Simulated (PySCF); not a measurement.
# SiH4 (SMILES [H][Si]([H])([H])[H]) at 3 levels

We compute a comparison of 3 runs (HF/def2-TZVPPD, MP2/pcseg-1, QCISD(T)/6-31++G**) of SiH4. Input form: a Python script.

The results are computed with PySCF 2.14.0.

9 further runs of the same task are left out: 2 for a faulty analytic Hessian, 7 set aside as unsound or not needed.

**Experimental background.**

All values here are for the gas-phase molecule and come from reference works, so they suit general comparison rather than fine tests. The Si–H bond length is given as 1.480 ± 0.005 Å [3], with 1.479 Å [1] and 1.481 Å [2] beside it.

The vibrational fundamentals include the symmetric stretch ν₁ (a₁) at 2187.0 cm⁻¹, the antisymmetric stretch ν₃ (t₂) at 2190.6 cm⁻¹ and the bend ν₄ (t₂) at 914.2 cm⁻¹ [7]. Anharmonicity puts the observed stretches roughly 80 cm⁻¹ below harmonic frequencies, far more than the gap between the two.

The standard enthalpy of formation of the gas is 34.3 kJ/mol [4]; another compilation gives 8.2 kcal/mol at 298.15 K [6], which is the same value within rounding. Relative to a static reaction energy from solid silicon and H₂, zero-point motion raises the enthalpy by about 20 kJ/mol, and thermal terms at room temperature lower it by about 10 kJ/mol.

The first ionisation energy is 11.00 ± 0.02 eV [10]. This corresponds to the adiabatic threshold; vertical ionisation lies more than 1 eV higher, because the cation distorts strongly from the tetrahedral shape.

For the Si 2p core level, Rydberg series limits in soft X-ray absorption lie at 107.2 eV (2p₃/₂) and 107.8 eV (2p₁/₂) [9]. The difference of 0.6 eV is the spin-orbit splitting. Photoelectron spectroscopy gives a Si 2p binding energy of 107.1 eV [12], slightly below both limits.

Gas-kinetic measurements give Arrhenius activation energies for hydrogen abstraction. For attack by CF₃ they are 4.9 kcal/mol with SiH₄ and 6.0 kcal/mol with SiD₄; for CH₃ they are 6.9 and 8.2 kcal/mol [8]. Deuteration thus raises the activation energy by 1.1 and 1.3 kcal/mol, in the direction expected from the lower zero-point energy of the Si–D bond. These are fitted rate parameters, not classical barrier heights.

The remaining values are less secure. The bend ν₂ (e) is listed at 974.6 cm⁻¹ [7], a little above the usual value of about 970 cm⁻¹. Stretching frequencies of 2180 cm⁻¹ (symmetric) and 2183 cm⁻¹ (antisymmetric) [1] are old and several cm⁻¹ too low. A formation enthalpy of 30.54 kJ/mol [5] is likewise an older figure, below the now usual 34 kJ/mol. The average dipole polarizability of 5.44 × 10⁻²⁴ cm³ [11] is unusually high, the usual value being about 4.8 × 10⁻²⁴ cm³.

Sources

[1] a printed reference work, on XH stretching frequencies of simple hydrides
[2] a printed reference work, on equilibrium geometries of small hydride molecules
[3] a printed reference work, on bond lengths and angles of inorganic molecules
[4] a printed reference work, on standard thermodynamic data of inorganic substances
[5] a printed reference work, on standard thermochemical data of inorganic and organic substances
[6] a printed reference work, on standard thermochemical properties of inorganic compounds
[7] a printed reference work, on vibrational frequencies of small polyatomic molecules
[8] a printed reference work, on gas-phase hydrogen abstraction by radicals from silanes
[9] a printed reference work, on synchrotron absorption and photoionization spectroscopy of molecules
[10] a printed reference work, on ionisation energies of gas-phase atoms and small molecules
[11] a printed reference work, on average electric dipole polarizabilities of molecules
[12] a printed reference work, on core-level binding energies from photoelectron spectroscopy

This is context; the session makes no direct comparison.

**1. Starting point**

SiH4 has 5 atoms, charge 0, and is taken as a singlet. As SMILES, `[H][Si]([H])([H])[H]`. Geometry: relaxed at GFN2-xTB.

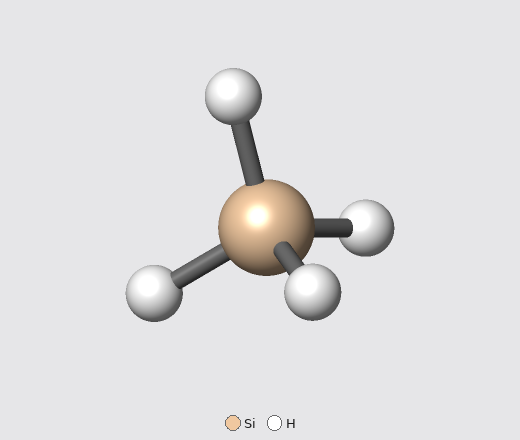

The structure, seen from a chosen angle (silicon light orange, hydrogen white).

**2. The polarisability at HF/def2-TZVPPD (run 1)**

Contents of calc.py:

```python
# SiH4
import numpy
from pyscf import gto
from pyscf.prop.polarizability import rhf

mol = gto.Mole()
mol.atom = '''
Si
H 1 1.460962
H 1 1.460884 2 109.48843
H 1 1.460984 3 109.46807 2 120.00879
H 1 1.460734 3 109.46208 4 119.97952
'''
mol.charge = 0
mol.verbose = 3
mol.basis = 'def2-tzvppd'
mol.max_memory = 1860
mol.spin = 0
mol.build()

myscf = mol.RHF()
myscf.level_shift = 0.5
myscf.kernel()

e_final = myscf.e_tot
print('E(%s) = %.9f' % ('HF', e_final))
pol = rhf.Polarizability(myscf)
alpha = pol.polarizability()
print('isotropic polarizability %.4f bohr^3' % (numpy.trace(alpha) / 3))
alpha_w = pol.polarizability_with_freq(freq=0.1)
beta = pol.hyper_polarizability()
```

Launch:

```
$ OMP_NUM_THREADS=1 python calc.py
```

What it wrote:

```text
converged SCF energy = -291.258334556766
E(HF) = -291.258334557
isotropic polarizability 28.8673 bohr^3
```

It took 78 s on 1 thread of Intel Xeon Platinum 8488C (Sapphire Rapids), shared host; peak memory 0.29 GiB.

**3. The energy at MP2/pcseg-1 (density fitting with def2-universal-jkfit, ddCOSMO water) (run 2)**

Contents of run.py:

```python
from pyscf import gto, mp, solvent

system = gto.M(
    atom='''
Si       0.000060      -0.000040       0.000090
H        0.011300      -0.019430       1.460880
H        1.373450       0.011260      -0.497760
H       -0.696580       1.196700      -0.465720
H       -0.688230      -1.188490      -0.497490
''',
    verbose=4,
    max_memory=1860,
    basis='pcseg-1',
    symmetry=True,
)

calc0 = system.RHF()
calc0 = calc0.density_fit(auxbasis='def2-universal-jkfit')
calc0 = calc0.ddCOSMO()
calc0.with_solvent.eps = 78.3553  # water
calc0.conv_tol = 1e-06
calc0.kernel()

pt = mp.MP2(calc0, frozen=1).run()
energy = pt.e_tot
print('Final energy', energy)
```

Launch:

```
$ OMP_NUM_THREADS=1 python run.py
```

What it wrote:

```text
PySCF version 2.14.0

[INPUT] num. atoms = 5
[INPUT] num. electrons = 18
[INPUT] charge = 0
[INPUT] spin (= nelec alpha-beta = 2S) = 0
[INPUT] symmetry True subgroup None
[INPUT] Mole.unit = angstrom
[INPUT] Symbol           X                Y                Z      unit          X                Y                Z       unit  Magmom
[INPUT]  1 Si     0.000060000000  -0.000040000000   0.000090000000 AA    0.000113383567  -0.000075589045   0.000170075351 Bohr   0.0
[INPUT]  2 H      0.011300000000  -0.019430000000   1.460880000000 AA    0.021353905208  -0.036717378600   2.760663100855 Bohr   0.0
[INPUT]  3 H      1.373450000000   0.011260000000  -0.497760000000 AA    2.595444345784   0.021278316163  -0.940630075764 Bohr   0.0
[INPUT]  4 H     -0.696580000000   1.196700000000  -0.465720000000 AA   -1.316345423850   2.261435253267  -0.880083250732 Bohr   0.0
[INPUT]  5 H     -0.688230000000  -1.188490000000  -0.497490000000 AA   -1.300566210709  -2.245920601784  -0.940119849710 Bohr   0.0

[... 47 lines left out ...]
Solvent Energy = -0.000175541132379029
[... 3 lines left out ...]
Solvent Energy = -0.000599551716451027
[... 3 lines left out ...]
Solvent Energy = -0.0005318558540012
[... 3 lines left out ...]
Solvent Energy = -0.000667292952824725
[... 3 lines left out ...]
Solvent Energy = -0.000691769861190051
[... 3 lines left out ...]
Solvent Energy = -0.000699417701700059
[... 3 lines left out ...]
Solvent Energy = -0.000700555760691292
[... 3 lines left out ...]
Solvent Energy = -0.000700583753697702
[... 1 line left out ...]
converged SCF energy = -291.223608148768
[... 1 line left out ...]
******** <class 'pyscf.mp.dfmp2.DFRMP2'> ********
nocc = 8, nmo = 37
frozen orbitals 1
E(DFRMP2) = -291.337543000895  E_corr = -0.113934852127656
E(SCS-DFRMP2) = -291.349449287737  E_corr = -0.125841138969141
E_corr(same-spin) = -0.0125546349046691
E_corr(oppo-spin) = -0.101380217222987
Final energy -291.33754300089544
```

Run time: 1.8 s. Hardware: 1 thread of Intel Xeon Platinum 8488C (Sapphire Rapids), shared host; peak memory 0.18 GiB.

**4. A single-point energy at QCISD(T)/6-31++G(d,p) (Cartesian functions) (run 3)**

Contents of input.xyz:

```xyz
5
H4Si
Si     0.000060    -0.000040     0.000090
H      0.011300    -0.019430     1.460880
H      1.373450     0.011260    -0.497760
H     -0.696580     1.196700    -0.465720
H     -0.688230    -1.188490    -0.497490
```

Contents of run.py:

```python
from pyscf import gto, scf, cc

mol = gto.M(
    atom='input.xyz',
    verbose=4,
    max_memory=1860,
    cart=True,
    charge=0,
    basis='6-31++g**',
)

mf = scf.RHF(mol)
mf.diis_space = 2
mf = mf.newton()
mf.kernel()

mycc = cc.QCISD(mf, frozen=5)
mycc.kernel()
e_t = mycc.qcisd_t()
etot = mycc.e_tot + e_t
print('Final energy', etot)
```

Launch:

```
$ OMP_NUM_THREADS=1 python run.py
```

What it wrote:

```text
PySCF version 2.14.0

[INPUT] num. atoms = 5
[INPUT] num. electrons = 18
[INPUT] charge = 0
[INPUT] spin (= nelec alpha-beta = 2S) = 0
[INPUT] symmetry False subgroup None
[INPUT] Mole.unit = angstrom
[INPUT] Cartesian GTO integrals (6d 10f)
[INPUT] Symbol           X                Y                Z      unit          X                Y                Z       unit  Magmom
[INPUT]  1 Si     0.000060000000  -0.000040000000   0.000090000000 AA    0.000113383567  -0.000075589045   0.000170075351 Bohr   0.0
[INPUT]  2 H      0.011300000000  -0.019430000000   1.460880000000 AA    0.021353905208  -0.036717378600   2.760663100855 Bohr   0.0
[INPUT]  3 H      1.373450000000   0.011260000000  -0.497760000000 AA    2.595444345784   0.021278316163  -0.940630075764 Bohr   0.0
[INPUT]  4 H     -0.696580000000   1.196700000000  -0.465720000000 AA   -1.316345423850   2.261435253267  -0.880083250732 Bohr   0.0
[INPUT]  5 H     -0.688230000000  -1.188490000000  -0.497490000000 AA   -1.300566210709  -2.245920601784  -0.940119849710 Bohr   0.0

nuclear repulsion = 21.6157469567135
number of shells = 26
number of NR pGTOs = 88
number of NR cGTOs = 47
basis = 6-31++g**
ecp = {}

******** <class 'pyscf.soscf.newton_ah.SecondOrderRHF'> ********
method = SecondOrderRHF
initial guess = minao
damping factor = 0
level_shift factor = 0
DIIS = <class 'pyscf.scf.diis.CDIIS'>
diis_start_cycle = 1
diis_space = 2
diis_damp = 0
SCF conv_tol = 1e-09
SCF conv_tol_grad = None
SCF max_cycles = 50
direct_scf = True
direct_scf_tol = 1e-13
******** <class 'pyscf.scf.hf.RHF'> Newton solver flags ********
SCF tol = 1e-09
conv_tol_grad = None
max. SCF cycles = 50
direct_scf = True
direct_scf_tol = 1e-13
max_cycle_inner = 12
max_stepsize = 0.05
ah_start_tol = 1e+09
ah_level_shift = 0
ah_conv_tol = 1e-12
ah_lindep = 1e-14
ah_start_cycle = 1
ah_max_cycle = 40
ah_grad_trust_region = 2.5
kf_interval = 4
kf_trust_region = 5
canonicalization = True
Set conv_tol_grad to 3.16228e-05
Initial guess from minao.
  HOMO = -0.407407927599835  LUMO = 0.0443124248190077  gap/eV = 12.29194
Initial guess E= -291.215715336675  |g|= 0.168432
macro= 0  E= -291.231691485762  delta_E= -0.0159761  |g|= 0.000108002  3 KF 11 JK
macro= 1  E= -291.231691485774  delta_E= -1.26192e-11  |g|= 1.06488e-05  1 KF 3 JK
Canonicalize SCF orbitals
macro X = 2  E=-291.231691485774  |g|= 1.06488e-05  total 5 KF 17 JK
converged SCF energy = -291.231691485774

******** <class 'pyscf.cc.qcisd.QCISD'> ********
QCISD nocc = 4, nmo = 42
frozen orbitals 5
max_cycle = 50
direct = 0
conv_tol = 1e-07
conv_tol_normt = 1e-05
diis_space = 6
diis_start_cycle = 0
diis_start_energy_diff = 1e+09
Init t2, MP2 energy = -291.340880907551  E_corr(MP2) -0.109189421776928
Init E_corr(QCISD) = -0.109189421777128
cycle = 1  E_corr(QCISD) = -0.128672806701428  dE = -0.0194833849  norm(t1,t2) = 0.0355612
cycle = 2  E_corr(QCISD) = -0.133462122183044  dE = -0.00478931548  norm(t1,t2) = 0.0123784
cycle = 3  E_corr(QCISD) = -0.135742250485293  dE = -0.0022801283  norm(t1,t2) = 0.00513329
cycle = 4  E_corr(QCISD) = -0.135688105340626  dE = 5.41451447e-05  norm(t1,t2) = 0.000920893
cycle = 5  E_corr(QCISD) = -0.135667630523447  dE = 2.04748172e-05  norm(t1,t2) = 0.000215815
cycle = 6  E_corr(QCISD) = -0.135672792633718  dE = -5.16211027e-06  norm(t1,t2) = 6.01632e-05
cycle = 7  E_corr(QCISD) = -0.135673234241885  dE = -4.41608167e-07  norm(t1,t2) = 9.34528e-06
cycle = 8  E_corr(QCISD) = -0.135673167969656  dE = 6.62722284e-08  norm(t1,t2) = 2.66946e-06
QCISD converged
E(QCISD) = -291.3673646537438  E_corr = -0.1356731679696563
QCISD(T) correction = -0.00205890186336101
Final energy -291.36942355560717
```

Wall time 2.4 s (1 thread of Intel Xeon Platinum 8488C (Sapphire Rapids), shared host); peak memory 0.14 GiB.

**5. The series**

```tsv
run	level	task	integral approximation	energy (Eh)	dipole moment (D) of the reference	HOMO energy (eV)	LUMO energy (eV)	wall time
1	HF/def2-TZVPPD	polarizability	none	-291.258335	0.00	-13.31	2.02	78 s
2	MP2/pcseg-1 (density fitting with def2-universal-jkfit, ddCOSMO water)	energy	def2-universal-jkfit	-291.337543	0.00	-13.17	3.90	1.8 s
3	QCISD(T)/6-31++G** (Cartesian functions)	energy	none	-291.369424	0.00	-13.30	1.47	2.4 s
```

**6. Outcome**

| quantity | value |
| --- | --- |
| run 3: total energy | -291.36942 Eh |
| run 3: dipole moment (Hartree–Fock density) | 0.00 D |
| run 3: HOMO energy (Hartree–Fock orbitals) | -13.30 eV |
| run 3: LUMO energy (Hartree–Fock orbitals) | 1.47 eV |
| run 3: HOMO–LUMO gap (Hartree–Fock orbitals) | 14.77 eV |
| run 3: correlation energy (5 core orbitals frozen) | -137.7 mEh |
| run 3: (T) correction | -2.06 mEh |
| run 3: T1 diagnostic | 0.009 |

All runs together took 82 s, the longest 78 s.
